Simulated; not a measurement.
# Pt: relaxing cell and atoms

Aim: in Pt, a crystal from a database, its volume scaled a little, relax cell and atoms, then read levels, charges and fields where it ends.

All numbers below are computed with an electronic-structure code (DFT, r2SCAN, no spin polarisation, plane waves, PAW).

**Experimental background.**

A printed reference work, textbook reports, for a bulk crystal of Pt at 300 K: lattice constant a 3.9239 Å.

How close the calculation comes is told below.

## Step 1: The cell

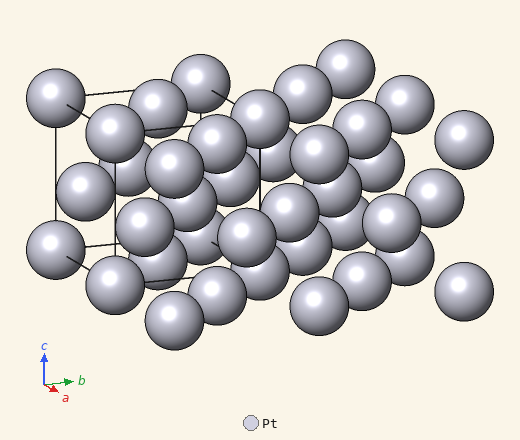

Viewed slightly off an axis; platinum light grey. 2×2×1 cells are drawn. The cell drawn here is the conventional one.

The structure is cubic, space group Fm-3m (No. 225). Conventional cell: a = 3.974 Å, b = 3.974 Å, c = 3.974 Å, α = 90.00°, β = 90.00°, γ = 90.00°. Around Pt (site symmetry m-3m) lie 12 Pt at 2.81 Å.

Its coordinates follow in the input file.

It starts from an earlier solution of the starting cell (checkpoint.read).

## Step 2: The walk to rest

Contents of input.yaml:

```yaml
crystal:
  lattice:
    - [0.0, 1.986925, 1.986925]
    - [1.986925, 0.0, 1.986925]
    - [1.986925, 1.986925, 0.0]
  atoms:
    - { symbol: Pt, position: [0.0, 0.0, 0.0] }
  symmetry: { tolerance: 0.0003 }
kpoints:
  mp_grid: { grid: [14, 14, 14], shift: [0, 0, 0] }
magnetization:
  spin_polarized: false
scf:
  occupations: { method: fermi_dirac }
  lower_state_search: "off"
hamiltonian:
  pseudopotentials: { kind: paw }
  xc: r2scan
basis:
  ecutwfc: 500
  fft_grid_basis: typed
relax:
  max_steps: 40
  cell: { p_target: 0.0 }
output:
  forces: true
  stress: true
  eigenvalues: true
  bader: true
  populations: true
  elf: true
  write_potential: true
  volumetric_format: npy
  dos:
    e_range: [-12, 8]
    de: 0.05
    projected: { site_lists: { Pt: [Pt] } }
  write_density: true
checkpoint:
  read: saved_state
```

Started as:

```console
$ dft run input.yaml --threads 2 --pin off --max-ram 3584MiB --backend cpu --events-out ev --progress --plain --runs-dir out
```

What it wrote, shortened:

```text
Warning: RAYON_NUM_THREADS=2 ignored (pool sized by the plan → 2); use --threads N
[...]
Pseudopotentials: kind: paw
Pseudopotential: Pt, paw, valence charge 18, recommended cutoff 500 eV (meta_gga), Pt.paw
Functional definition: r2SCAN
[...]
Crystal: 1 atoms, lattice volume = 15.688 Å³
Basis set: ecut = 500 eV, 411 PW (Γ), exchange–correlation on 96×96×96 points (64 copies of the dense FFT grid, shifted against one another)
Bands: 13, of which v1, the nominal top of the filled ones, is band 9 counted from 1 (8 counted from 0)
Symmetry: 48 space group operations
Space group: Fm-3m (ITA 225), of the structure as read, at distance tolerance 7.5e-4 Å
k-points: 104 of 2744
[...]
SCF iter   1: F=-12536.812687 eV  HF=-12536.806011 eV  |F-HF|=6.68e-3  |Δ(HF+E_count)|=         —  Δρ=3.41e-3  dr2=1.31e-3  dr2_τ=3.22e-3  ethr=7.41e-6  ⟨swp⟩=2.0  Hψ=10802  notcnv=0
[...]
relax step   1: F+E_penalty+E_count = -12536.81362198 eV  Δ(F+E_penalty+E_count) = +0.000e0 eV  max|allowed force component| = 0.000e0 eV/Å  Δτ_max = 0.0000 Å  P = -6.255 GPa  Ω = 15.688 Å³  (5 SCF iters, dr2 threshold 1.00e-7 eV, accepted)
[...]
relax step   2: F+E_penalty+E_count = -12536.78891028 eV  Δ(F+E_penalty+E_count) = +2.471e-2 eV  max|allowed force component| = 0.000e0 eV/Å  Δτ_max = 0.0000 Å  P = +15.174 GPa  Ω = 14.572 Å³  energy of the carried Pulay correction = +5.242e-4 eV  (7 SCF iters, dr2 threshold 1.00e-7 eV, [...]
SCF iter   9: F=-12536.821381 eV  HF=-12536.821381 eV  |F-HF|=4.48e-9  |Δ(HF+E_count)|=   1.98e-6  Δρ=6.44e-6  dr2=6.29e-9  dr2_τ=4.09e-10  ethr=1.00e-9  ⟨swp⟩=2.2  Hψ=1862  notcnv=0
```

## Step 3: The log goes on

Output, continued, shortened:

```text
SCF iter  10: F=-12536.821381 eV  HF=-12536.821381 eV  |F-HF|=1.46e-11  |Δ(HF+E_count)|=   1.82e-9  Δρ=1.49e-7  dr2=6.81e-13  dr2_τ=3.22e-12  ethr=1.00e-12  ⟨swp⟩=4.5  Hψ=6733  notcnv=0
[...]
relax step   3: F+E_penalty+E_count = -12536.82138135 eV  Δ(F+E_penalty+E_count) = -7.759e-3 eV  max|allowed force component| = 0.000e0 eV/Å  Δτ_max = 0.0000 Å  P = -0.709 GPa  Ω = 15.345 Å³  energy of the carried Pulay correction = +1.571e-4 eV  (10 SCF iters, accepted)
[...]
relax step   4: F+E_penalty+E_count = -12536.82149046 eV  Δ(F+E_penalty+E_count) = -1.091e-4 eV  max|allowed force component| = 0.000e0 eV/Å  Δτ_max = 0.0000 Å  P = +0.041 GPa  Ω = 15.302 Å³  energy of the carried Pulay correction = +1.769e-4 eV  (5 SCF iters, dr2 threshold 1.00e-7 eV, accepted)
[...]
--- Band table (eV; the first three rows and the last of 104) ---
  k-point 0: bands = ["-77.8173", "-31.2007", "-31.2007", "-31.2007", "12.3760", "18.8528", "18.8528", "18.8528", "20.9658", "20.9658", "38.0693", "43.1477", "43.1477"]
[...]
--- Relaxed structure (4 steps of the walk, 3 accepted, 1 SCFs on fresh bases) ---
  F+E_penalty+E_count = -12536.82132491 eV   max|allowed force component| = 0.000e0 eV/Å   (the final SCF, on the basis selected at the relaxed cell)
  cell:  # Å, volume = 15.3024 Å³
    - [2.2929174148030154e-34, 1.9704995583153417, 1.9704995583153417]
    - [1.9704995583153417, 2.8024546180925743e-34, 1.9704995583153417]
    - [1.9704995583153417, 1.9704995583153417, -1.528611609868677e-34]
  atoms:
    - { symbol: Pt, position: [0.0, 0.0, 0.0] }
--- Löwdin populations: 1 site ---
  site symbol       q [e]
     0     Pt     17.8619
  spilling = 0.007672 (of n_electrons = 18.000000)
--- Bader charges: 1 site ---
  site symbol  charge [e]  shift [e]
     0     Pt      0.0000     0.0000
  estimated error of the sums over rays = 4.6e-7 e
```

Wall time 10 s (2 threads of Arm Neoverse V2, shared host); peak memory 0.37 GiB.

Step by step:

```csv
step,energy from step 1 (eV/cell),largest force component (eV/Å),pressure (GPa),volume (Å³)
1,0.0000,0.0000,-6.26,15.69
2x,0.0247,0.0000,15.17,14.57
3,-0.0078,0.0000,-0.71,15.35
4,-0.0079,0.0000,0.04,15.30
5,-0.0077,0.0000,0.03,15.30
```

Step 1 is the start. Step 5 repeats the geometry before on a plane-wave basis chosen anew for that cell, so the energy can jump there without any move; the table keeps such jumps. 1 step was tried and not accepted (marked x).

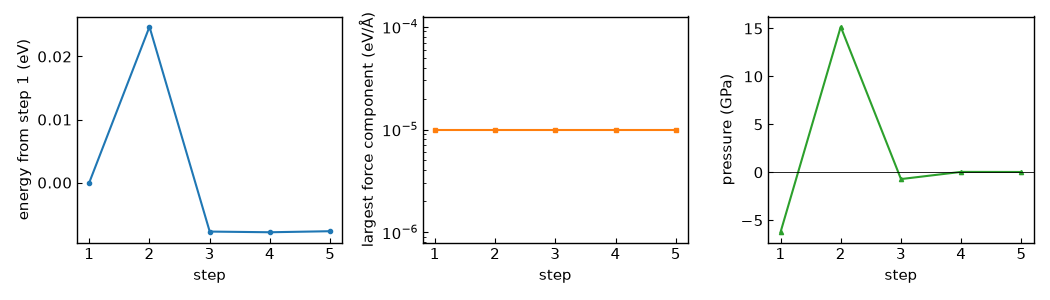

How energy and force, and the pressure, went from step to step.

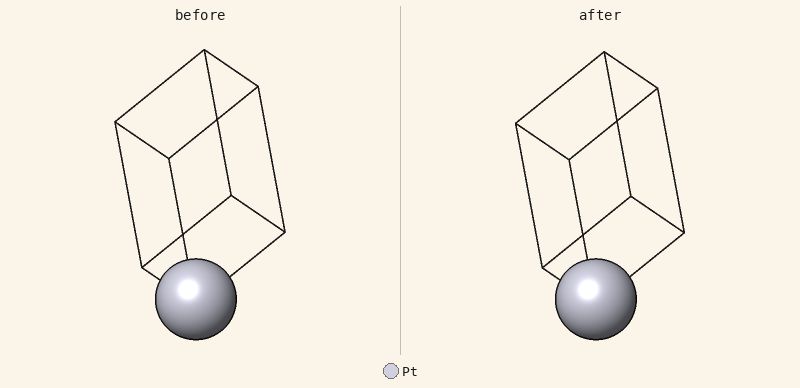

Before and after, at one scale. Each atom of the cell is drawn once.

| input's cell | before | after | change |
| --- | --- | --- | --- |
| a (Å) | 2.810 | 2.787 | -0.8 % |
| b (Å) | 2.810 | 2.787 | -0.8 % |
| c (Å) | 2.810 | 2.787 | -0.8 % |
| volume (Å³/atom) | 15.69 | 15.30 | -2.5 % |

## Step 4: States by energy

States per cell by energy window, from dos.tsv and pdos.tsv (tetrahedra; eV from the Fermi level):

```csv
from,to,total,Pt s,Pt d
-4.5,-4.0,0.72,0.03,0.68
-4.0,-3.5,0.99,0.06,0.91
-3.5,-3.0,0.83,0.03,0.78
-3.0,-2.5,0.64,0.03,0.58
-2.5,-2.0,0.67,0.02,0.63
-2.0,-1.5,0.70,0.02,0.66
-1.5,-1.0,0.54,0.02,0.51
-1.0,-0.5,0.58,0.02,0.55
-0.5,0.0,0.83,0.02,0.81
0.0,0.5,0.57,0.02,0.54
0.5,1.0,0.14,0.03,0.09
1.0,1.5,0.13,0.04,0.07
1.5,2.0,0.13,0.05,0.06
2.0,2.5,0.13,0.05,0.05
2.5,3.0,0.14,0.05,0.04
3.0,3.5,0.13,0.05,0.03
```

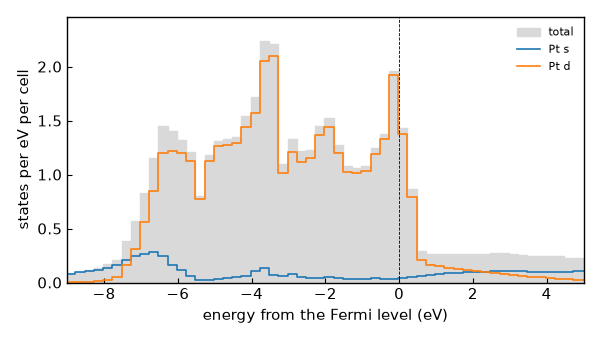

Total and projected density of states, in bins of 0.25 eV.

## Step 5: Atomic charges

By element, from the tables in the log (a charge is positive for electrons lost): Löwdin charges also hold the electrons that the projection spills.

```csv
element,atoms,Bader charge (e),Bader volume (Å³),Löwdin charge (e)
Pt,1,0.00,15.3,+0.14
```

Löwdin charges rest on a small set of atomic orbitals that misses 0.8 % of the electrons, so they need not add up to the cell's charge and can differ from Bader's even in sign.

## Step 6: Maps of the fields

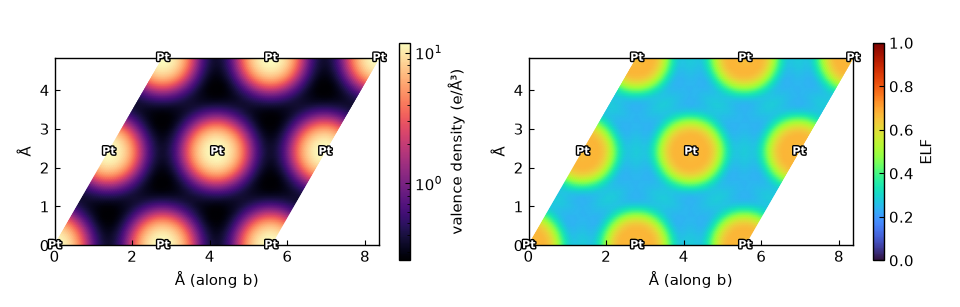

Valence density (left, log scale) and ELF (right) in the plane spanned by b and c at height 0.000 along a (axes of the input's cell); atoms within 0.2 Å are lettered, 2×2 cells. Inside the augmentation spheres the fields are the smooth ones.

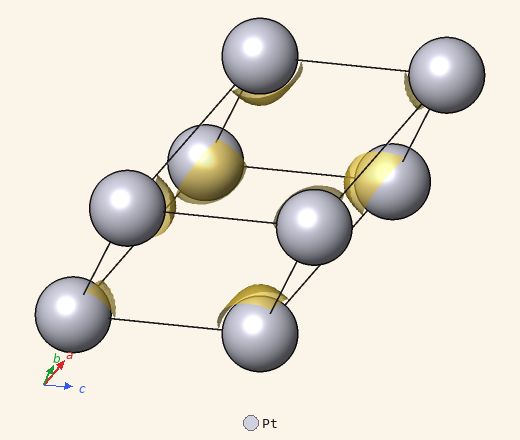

Surface of ELF = 0.60 in one cell.

Scans along the contacts give these minima of the density:

```csv
contact,length (Å),minimum at (fraction),density (e/Å³),ELF
Pt1–Pt1,2.787,0.50,0.366,0.28
```

## Step 7: What came out

| quantity | value |
| --- | --- |
| moves | 2 |
| energy gained | 7.9 meV/atom |
| largest move | 0.00 Å |
| space group (0.01 Å), before / after | Fm-3m / Fm-3m |
| cell | a = 2.787 Å, b = 2.787 Å, c = 2.787 Å, α = 60.00°, β = 60.00°, γ = 60.00° |
| volume | 15.30 Å³/atom (-2.5 %) |
| pressure at the end | 0.03 GPa |
| character | metal |
| density of states, mean within 0.25 eV of the Fermi level | 1.7 per eV per cell |

The volume shrank by 2.5 %, and the atoms end where they began within the cell; the energy fell by 7.9 meV per atom. Bands cross the Fermi level: a metal; within 0.25 eV of the Fermi level the density of states averages 1.7 per eV per cell, mostly Pt d (96 %).

A measured lattice constant a of Pt is 3.9239 Å (300 K; a printed reference work, textbook); the calculated 3.941 Å misses it by +0.4 %. The calculation has no thermal expansion or zero-point motion, which count for tenths of a per cent.

Keep in mind: many states at the Fermi level without spin polarisation, so a magnetic state may lie lower.
